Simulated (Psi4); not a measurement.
# BLYP/6-31G(d) (density fitting, Cartesian functions) run of SiCl2 (SMILES Cl[Si]Cl)

Wanted: molecular dynamics of SiCl2. The job is set up through an ASE script.

The calculation is run with Psi4 1.11.

**Experimental background.**

Dichlorosilylene is a bent triatomic molecule with a singlet ground state, ¹A₁. The properties below are for the gas and are quoted from reference works.

Spectroscopy gives a ground-state Si–Cl bond length r₀ of 2.068 Å and a Cl–Si–Cl angle of 101.5° [4]. The r₀ length includes zero-point motion and should exceed the equilibrium length of a static calculation by a few thousandths of an ångström. The symmetric stretch ν₁ lies at 521.6 cm⁻¹ and the bend ν₂ at 200.6 cm⁻¹ [4].

The origin T₀₀ of the transition from the ground state to the excited ¹B₁ state is at 30013.5 cm⁻¹ [4], about 3.7 eV. In the excited state the bond shortens to 2.032 Å and the angle opens to 123.4° [4]. Because the angle changes by 21.9°, a vertical excitation energy calculated at the ground-state geometry lies above T₀₀; the closer counterpart is the energy difference between the two relaxed states, corrected for their zero-point energies. Laser-induced fluorescence detects the molecule in silicon chloride or chlorine plasmas with excitation at 320 nm [5]. That photon energy is about 0.15 eV above the origin, so the wavelength does not mark the origin itself.

For the standard enthalpy of formation of the gas, one compilation lists −171 ± 3 kJ/mol from mass spectrometry, −167 kJ/mol from tensimetric work and −163 ± 2 kJ/mol from flow, static and equilibrium measurements [1]. Other compiled values are −169 ± 3 kJ/mol at 298 K [3] and −165.64 kJ/mol [2]. These values span 8 kJ/mol, and the stated error ranges of the two extremes do not overlap. They can expose a gross error in a calculated enthalpy but are not a fine test.

Sources

[1] a printed reference work, on structures and heats of formation of silylenes
[2] a printed reference work, on thermochemical and exergy tables of inorganic chemicals
[3] a printed reference work, on enthalpies of formation of free radicals
[4] a printed reference work, on spectroscopy of triatomic heavy carbene analogs
[5] a printed reference work, on laser-induced fluorescence detection of plasma species

The runs below aren't set against these values.

## Step 1: The system as given

The species is SiCl2 (3 atoms), meant as a singlet with charge 0. SMILES: `Cl[Si]Cl`. The shape is that of a PBE0-D4/def2-TZVP optimisation. The run starts from this shape.

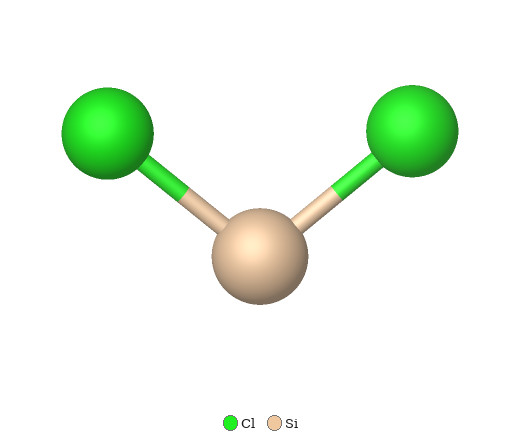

The structure, seen from a chosen angle (chlorine green, silicon light orange).

## Step 2: Molecular dynamics at BLYP/6-31G(d) (density fitting, Cartesian functions)

cl2si_ase.py reads:

```python
import numpy as np
from ase.calculators.psi4 import Psi4
from ase import Atoms
from ase import units
from ase.md.velocitydistribution import MaxwellBoltzmannDistribution, Stationary
from ase.md.verlet import VelocityVerlet

mol = Atoms(['Cl', 'Si', 'Cl'], positions=[
    [0.293800, 1.603800, 0.338000],
    [-0.770100, -0.010400, -0.422000],
    [0.476300, -1.593400, 0.084000],
])
calc = Psi4(atoms=mol, method='blyp', basis='6-31G*', memory='1600MB', num_threads=1, charge=0, multiplicity=1, label='calc', reference='rks')
mol.calc = calc

MaxwellBoltzmannDistribution(mol, temperature_K=600.0, rng=np.random.default_rng(500))
Stationary(mol)
dyn = VelocityVerlet(mol, 1.0 * units.fs)
def show():
    ep, ek = mol.get_potential_energy(), mol.get_kinetic_energy()
    print(f'step {dyn.nsteps:3d}  Epot {ep:14.6f}  Ekin {ek:9.6f}  Etot {ep + ek:14.6f} eV  T {mol.get_temperature():7.1f} K')
dyn.attach(show)
dyn.run(40)
```

Launch:

```bash
$ python cl2si_ase.py
```

calc.dat:

```text
gradient() will perform analytic gradient computation.

   => Loading Basis Set <=

    Name: 6-31G*
    Role: ORBITAL
    Keyword: BASIS

         ---------------------------------------------------------
                                   SCF
                              RKS Reference
                        1 Threads,   1525 MiB Core
         ---------------------------------------------------------

  ==> Geometry <==

    Molecular point group: c1
    Full point group: C1

    Geometry (in Angstrom), charge = 0, multiplicity = 1:

       Center              X                  Y                   Z               Mass
    ------------   -----------------  -----------------  -----------------  -----------------
         CL           0.452235719338     1.568930009659     0.513522703865    34.968852682000
         SI          -0.826419031947     0.131840235445    -0.639923092372    27.976926534650
         CL           0.208943094674    -1.674409151765    -0.001550478012    34.968852682000

  Running in c1 symmetry.

  Rotational constants: A =      0.38823  B =      0.08889  C =      0.07233 [cm^-1]
  Rotational constants: A =  11638.94089  B =   2664.84963  C =   2168.37818 [MHz]
  Nuclear repulsion =  160.429784992167384

  Charge       = 0
  Multiplicity = 1
  Electrons    = 48
  Nalpha       = 24
  Nbeta        = 24

  ==> Algorithm <==

  SCF Algorithm Type is DF.
  DIIS enabled.
  MOM disabled.
  Fractional occupation disabled.
  Guess Type is SAD.
  Energy threshold   = 1.00e-08
  Density threshold  = 1.00e-08
  Integral threshold = 1.00e-12

  ==> Primary Basis <==

  Basis Set: 6-31G*
    Blend: 6-31G*
    Number of shells: 24
    Number of basis functions: 57
    Number of Cartesian functions: 57
    Spherical Harmonics?: false
    Max angular momentum: 2

  ==> DFT Potential <==

   => LibXC <=

    Version 7.1.2

   => Composite Functional: BLYP <=

    BLYP GGA Exchange-Correlation Functional

    Deriv               =              1
    GGA                 =           TRUE
    Meta                =          FALSE

    Exchange Hybrid     =          FALSE
    MP2 Hybrid          =          FALSE

   => Exchange Functionals <=

    1.0000     XC_GGA_X_B88

   => Correlation Functionals <=

    1.0000     XC_GGA_C_LYP

   => LibXC Density Thresholds  <==

    XC_GGA_C_LYP:  1.00E-14
    XC_GGA_X_B88:  1.00E-15

   => Molecular Quadrature <=

    Radial Scheme          =       TREUTLER
    Pruning Scheme         =           NONE
    Nuclear Scheme         =       TREUTLER

    Blocking Scheme        =         OCTREE
    BS radius alpha        =              1
    Pruning alpha          =              1
    Radial Points          =             75
    Spherical Points       =            302
    Total Points           =          63442
    Total Blocks           =            561
    Max Points             =            256
    Max Functions          =             56
    Weights Tolerance      =       1.00E-15

   => Loading Basis Set <=

    Name: (6-31G* AUX)
    Role: JKFIT
    Keyword: DF_BASIS_SCF

  ==> Integral Setup <==

  DFHelper Memory: AOs need 0.011 GiB; user supplied 1.035 GiB.
  SCF_SUBTYPE=INCORE selected. In-core MEM_DF algorithm will be used.
  Using in-core AOs.

  ==> MemDFJK: Density-Fitted J/K Matrices <==

    J tasked:                   Yes
    K tasked:                    No
    wK tasked:                   No
    Memory [MiB]:              1060
    Algorithm:                 Core
    Schwarz Cutoff:           1E-12
    Mask sparsity (%):       2.5239
    Fitting Condition:        1E-10

   => Auxiliary Basis Set <=

  Basis Set: (6-31G* AUX)
    Blend: CC-PVDZ-JKFIT
    Number of shells: 108
    Number of basis functions: 390
    Number of Cartesian functions: 390
    Spherical Harmonics?: false
    Max angular momentum: 3

  Cached 100.0% of DFT collocation blocks in 0.082 [GiB].

  Minimum eigenvalue in the overlap matrix is 9.4746332932E-03.
  Reciprocal condition number of the overlap matrix is 1.9972099499E-03.
    Using symmetric orthogonalization.

  ==> Pre-Iterations <==

  SCF Guess: Superposition of Atomic Densities via on-the-fly atomic UHF (no occupation information).

   -------------------------
    Irrep   Nso     Nmo
   -------------------------
     A         57      57
   -------------------------
    Total      57      57
   -------------------------

  ==> Iterations <==

                           Total Energy        Delta E     RMS |[F,P]|

   @DF-RKS iter SAD: -1209.58750348823719   -1.20959e+03   0.00000e+00
   @DF-RKS iter   1: -1209.82665866973775   -2.39155e-01   5.94665e-03 ADIIS/DIIS
   @DF-RKS iter   2: -1209.60597472626728    2.20684e-01   1.15641e-02 ADIIS/DIIS
   @DF-RKS iter   3: -1209.88285534675356   -2.76881e-01   2.25766e-03 ADIIS/DIIS
   @DF-RKS iter   4: -1209.89591328450933   -1.30579e-02   6.03766e-04 ADIIS/DIIS
   @DF-RKS iter   5: -1209.89641972752111   -5.06443e-04   3.28230e-04 ADIIS/DIIS
   @DF-RKS iter   6: -1209.89667296804851   -2.53241e-04   8.90462e-05 DIIS
   @DF-RKS iter   7: -1209.89669323323778   -2.02652e-05   9.21743e-06 DIIS
   @DF-RKS iter   8: -1209.89669345574907   -2.22511e-07   1.55398e-06 DIIS
   @DF-RKS iter   9: -1209.89669346070696   -4.95788e-09   2.31783e-07 DIIS
   @DF-RKS iter  10: -1209.89669346086157   -1.54614e-10   2.55586e-08 DIIS
   @DF-RKS iter  11: -1209.89669346086339   -1.81899e-12   3.51581e-09 DIIS
  Energy and wave function converged.

  ==> Post-Iterations <==

   Electrons on quadrature grid:
      Ntotal   =   48.0000137835 ; deviation = 1.378e-05

    Orbital Energies [Eh]
    ---------------------

    Doubly Occupied:

       1A   -100.757185     2A   -100.748442     3A    -65.589169
       4A     -9.185402     5A     -9.175851     6A     -7.014932
       7A     -7.010947     8A     -7.008578     9A     -7.005575
      10A     -7.001405    11A     -6.999083    12A     -5.148798
      13A     -3.570908    14A     -3.568075    15A     -3.565353
      16A     -0.754293    17A     -0.729494    18A     -0.458409
      19A     -0.349992    20A     -0.313923    21A     -0.311406
      22A     -0.283527    23A     -0.267573    24A     -0.257670

    Virtual:

      25A     -0.146446    26A     -0.059582    27A     -0.042836
      28A      0.130114    29A      0.177609    30A      0.185423
      31A      0.199172    32A      0.344704    33A      0.355366
      34A      0.365047    35A      0.391287    36A      0.393752
      37A      0.486207    38A      0.489108    39A      0.507466
      40A      0.511046    41A      0.520139    42A      0.537546
      43A      0.588116    44A      0.605085    45A      0.801355
      46A      0.804780    47A      0.811799    48A      0.813619
      49A      0.827899    50A      0.835656    51A      0.849759
      52A      0.878171    53A      1.041808    54A      1.137188
      55A      2.764792    56A      4.130912    57A      4.148309

    Final Occupation by Irrep:
              A
    DOCC [    24 ]
    NA   [    24 ]
    NB   [    24 ]

  @DF-RKS Final Energy: -1209.89669346086339

   => Energetics <=

    Nuclear Repulsion Energy =            160.4297849921673844
    One-Electron Energy =               -1991.4622020358815462
    Two-Electron Energy =                 698.4390679894821687
    DFT Exchange-Correlation Energy =     -77.3033444066313962
    Empirical Dispersion Energy =           0.0000000000000000
    VV10 Nonlocal Energy =                  0.0000000000000000
    Total Energy =                      -1209.8966934608633892

Computation Completed

Properties will be evaluated at   0.000000,   0.000000,   0.000000 [a0]

Properties computed using the SCF density matrix

 Multipole Moments:

 ------------------------------------------------------------------------------------
     Multipole            Electronic (a.u.)      Nuclear  (a.u.)        Total (a.u.)
 ------------------------------------------------------------------------------------

 L = 1.  Multiply by 2.5417464519 to convert [e a0] to [Debye]
 Dipole X            :         -0.0305662           -0.6232820           -0.6538482
 Dipole Y            :         -0.1091410            0.0994334           -0.0097076
 Dipole Z            :         -0.0350170           -0.4826275           -0.5176444
 Magnitude           :                                                    0.8340069

 ------------------------------------------------------------------------------------

	total time  =          2 seconds =       0.03 minutes

         ------------------------------------------------------------
                                   SCF GRAD
         ------------------------------------------------------------

  ==> Geometry <==

    Molecular point group: c1
    Full point group: C1

    Geometry (in Angstrom), charge = 0, multiplicity = 1:

       Center              X                  Y                   Z               Mass
    ------------   -----------------  -----------------  -----------------  -----------------
         CL           0.452235719338     1.568930009659     0.513522703865    34.968852682000
         SI          -0.826419031947     0.131840235445    -0.639923092372    27.976926534650
         CL           0.208943094674    -1.674409151765    -0.001550478012    34.968852682000

  Nuclear repulsion =  160.429784992167384

  ==> Basis Set <==

  Basis Set: 6-31G*
    Blend: 6-31G*
    Number of shells: 24
    Number of basis functions: 57
    Number of Cartesian functions: 57
    Spherical Harmonics?: false
    Max angular momentum: 2

  ==> DFJKGrad: Density-Fitted SCF Gradients <==

    Gradient:                    1
    J tasked:                  Yes
    K tasked:                   No
    wK tasked:                  No
    Integrals threads:           1
    Memory [MiB]:             1144
    Schwarz Cutoff:          1E-12
    Fitting Condition:       1E-10

   => Auxiliary Basis Set <=

  Basis Set: (6-31G* AUX)
    Blend: CC-PVDZ-JKFIT
    Number of shells: 108
    Number of basis functions: 390
    Number of Cartesian functions: 390
    Spherical Harmonics?: false
    Max angular momentum: 3

  ==> DFT Potential <==

   => LibXC <=

    Version 7.1.2

   => Composite Functional: BLYP <=

    BLYP GGA Exchange-Correlation Functional

    Deriv               =              1
    GGA                 =           TRUE
    Meta                =          FALSE

    Exchange Hybrid     =          FALSE
    MP2 Hybrid          =          FALSE

   => Exchange Functionals <=

    1.0000     XC_GGA_X_B88

   => Correlation Functionals <=

    1.0000     XC_GGA_C_LYP

   => LibXC Density Thresholds  <==

    XC_GGA_C_LYP:  1.00E-14
    XC_GGA_X_B88:  1.00E-15

   => Molecular Quadrature <=

    Radial Scheme          =       TREUTLER
    Pruning Scheme         =           NONE
    Nuclear Scheme         =       TREUTLER

    Blocking Scheme        =         OCTREE
    BS radius alpha        =              1
    Pruning alpha          =              1
    Radial Points          =             75
    Spherical Points       =            302
    Total Points           =          63442
    Total Blocks           =            561
    Max Points             =            256
    Max Functions          =             56
    Weights Tolerance      =       1.00E-15

  -Total Gradient:
     Atom            X                  Y                   Z
    ------   -----------------  -----------------  -----------------
       1        0.014771259666     0.009195417759     0.012587666882
       2       -0.023472867322    -0.003027938395    -0.018849904003
       3        0.008672580177    -0.006136134601     0.006242419137

	total time  =          0 seconds =       0.00 minutes
```

Run time: 89 s. Hardware: 1 thread of Intel Xeon Platinum 8259CL at 2.50GHz (Skylake/Cascade Lake), shared host; peak memory 0.66 GiB.

The path in brief:

```tsv
step	potential energy change (eV)	largest force (eV/Å)
0	0.0000	0.9990
2	0.0135	1.2021
4	0.0263	1.4373
6	0.0364	1.6177
8	0.0419	1.7264
10	0.0418	1.7523
12	0.0362	1.6926
14	0.0263	1.5540
16	0.0144	1.3509
18	0.0029	1.1037
20	-0.0058	0.8360
22	-0.0101	0.7200
24	-0.0093	0.7801
26	-0.0037	0.9167
28	0.0056	1.0775
30	0.0173	1.2303
32	0.0296	1.3595
34	0.0409	1.4580
36	0.0499	1.5233
38	0.0556	1.5554
40	0.0575	1.5559
```

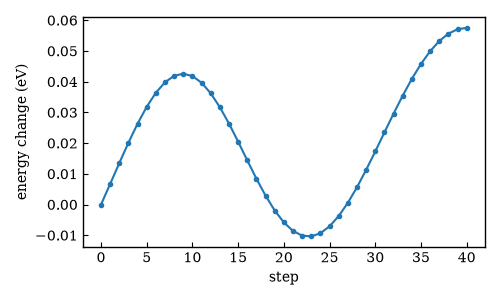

Energy along the run.

## Step 3: What came out

Level: BLYP/6-31G* (density fitting, Cartesian functions).

| quantity | value |
| --- | --- |
| potential energy of the last frame | -1209.89669 Eh |
